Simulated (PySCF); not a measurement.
**UPBE0/6-31G run of SiH3 (silyl radical)**

Aim: the energy change on altering one bond length of SiH3 (silyl radical) at UPBE0/6-31G, from 2 runs. The job is set up through a Python script.

Program for the calculation: PySCF 2.14.0.

9 further runs of the same task are left out: 2 that didn't finish, 7 set aside as unsound or not needed.

**What is known from experiment.**

The silyl radical is a pyramid of $C_{3v}$ symmetry with three Si–H bonds and an unpaired electron in a silicon orbital of mixed 3s and 3p character; the values below are compiled ones from reference works. The 3p part of that orbital appears in ESR of the radical isolated in krypton, where the $^{29}\mathrm{Si}$ anisotropic coupling constant $B$ has a magnitude of $24$ G [5]. The isotropic $^{1}\mathrm{H}$ coupling of the matrix-trapped radical is $8.1$ G [6]. In krypton the radical rotates, and the observed $g_\perp = 2.005$ and $g_\parallel = 2.007$ [5] are motional averages, not the principal values of a fixed molecule.

The pyramid inverts through a planar form, and its umbrella mode $\nu_2$ ($A_1$) lies at $727.9\ \mathrm{cm^{-1}}$ in the gas [4]. This is an anharmonic interval in a double-well potential, so a harmonic frequency computed at the pyramidal minimum should lie above it.

For the energy of the bonds, the enthalpy of formation of the gas at $298$ K is given as $205.4 \pm 13$ kJ/mol [1] and as $200.4 \pm 2.5$ kJ/mol [2], which agree within their uncertainties. The $\mathrm{H_2Si{-}H}$ dissociation energy is listed as $268$ kJ/mol [3], which is low against the usual value of about $290$ kJ/mol and is doubtful as a benchmark. Adding an electron to the half-filled orbital releases $1.406$ eV, the electron affinity [3].

Sources

[1] a printed reference work, on heats of formation of free radicals
[2] a printed reference work, on enthalpies of formation of free radicals
[3] a printed reference work, on structure and properties of AH3 type molecules
[4] a printed reference work, on vibrational frequencies of pyramidal XH3 molecules
[5] a printed reference work, on ESR of matrix-isolated Group IV hydride radicals
[6] a printed reference work, on EPR hyperfine couplings of small inorganic radicals

This is context; the session makes no direct comparison.

## (1) The structure to begin with

SiH3: 4 atoms, total charge 0, spin state doublet. SMILES: `[SiH3]`. Geometry: relaxed at PBE0-D4/def2-TZVP.

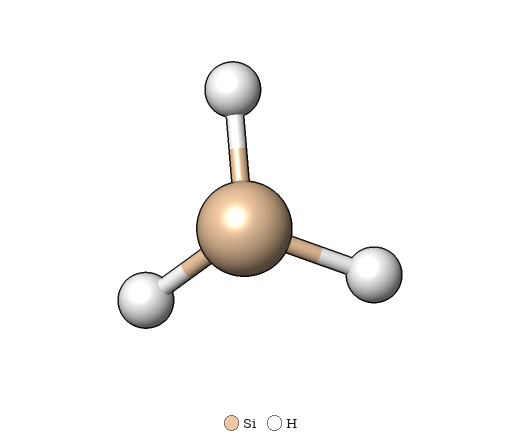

Viewed from a chosen angle; silicon light orange, hydrogen white.

## (2) A single-point energy at UPBE0/6-31G

The input, job.py:

```python
# [SiH3]
from pyscf import gto, dft

molecule = gto.Mole()
molecule.atom = '''
Si     0.555164    -0.050834    -0.309972
H      1.056640     1.257235     2.123863
H     -0.423374    -2.648735     0.113629
H     -1.188430     1.442333    -1.927502
'''
molecule.max_memory = 1860
molecule.verbose = 3
molecule.spin = 1
molecule.basis = '6-31g'
molecule.unit = 'bohr'
molecule.build()

myscf = dft.UKS(molecule, xc='pbe0')
myscf.conv_tol = 1e-10
myscf.grids.level = 5
myscf.kernel()
if not myscf.converged:
    myscf = myscf.newton().run(myscf.mo_coeff, myscf.mo_occ)

e_tot = myscf.e_tot
print('Final energy', e_tot)
```

The run is started by

```bash
OMP_NUM_THREADS=1 python job.py
```

Output:

```text
converged SCF energy = -291.054963756709  <S^2> = 0.75192342  2S+1 = 2.0019225
Final energy -291.05496375670884
```

Run time: 2.7 s. Hardware: 1 thread of Arm Neoverse V1, shared host; peak memory 0.19 GiB.

## (3) The distorted shape, same level

The input, start.xyz:

```xyz
4
H3Si
Si     0.755137    -0.421994     0.263970
H      1.020507     0.270206     1.551900
H      0.237317    -1.796744     0.488130
H     -0.628890     0.763250    -1.019990
```

The input, job.py:

```python
from pyscf import gto, dft

system = gto.Mole()
system.atom = 'start.xyz'
system.basis = '6-31g'
system.verbose = 3
system.spin = 1
system.max_memory = 1860
system.build()

ks = dft.UKS(system, xc='pbe0')
ks.conv_tol = 1e-10
ks.grids.level = 5
ks.kernel()
if not ks.converged:
    ks = ks.newton().run(ks.mo_coeff, ks.mo_occ)

e_tot = ks.e_tot
print(f'total energy: {e_tot:.8f} hartree')
```

The run is started by

```bash
OMP_NUM_THREADS=1 python job.py
```

Output:

```text
converged SCF energy = -290.988328349491  <S^2> = 0.7508836  2S+1 = 2.0008834
total energy: -290.98832835 hartree
```

It took 3.3 s on 1 thread of Arm Neoverse V1, shared host; peak memory 0.19 GiB.

## (4) Summary of results

Level: UPBE0/6-31G.

```
                                                          quantity          value
                                         first shape: total energy  -291.05496 Eh
                                        first shape: dipole moment         0.02 D
                   first shape: HOMO energy (highest over α and β)       -6.39 eV
                    first shape: LUMO energy (lowest over α and β)       -2.58 eV
                                                 first shape: ⟨S²⟩          0.752
                                     distorted shape: total energy  -290.98833 Eh
                                    distorted shape: dipole moment         1.19 D
               distorted shape: HOMO energy (highest over α and β)       -6.62 eV
                distorted shape: LUMO energy (lowest over α and β)       -3.07 eV
                                             distorted shape: ⟨S²⟩          0.751
energy change with the Si1–H4 bond stretched from 1.486 to 2.229 Å       1.813 eV
```

With the Si1–H4 bond stretched from 1.486 to 2.229 Å the energy rises by 1.81 eV (175 kJ/mol). The first shape isn't relaxed at this level, so the change isn't measured from a minimum. Mulliken charges (first shape) run from -0.09 on H2 to +0.26 on Si1. Mulliken charges (distorted shape) run from -0.09 on H2 to +0.24 on Si1; they depend strongly on the basis.
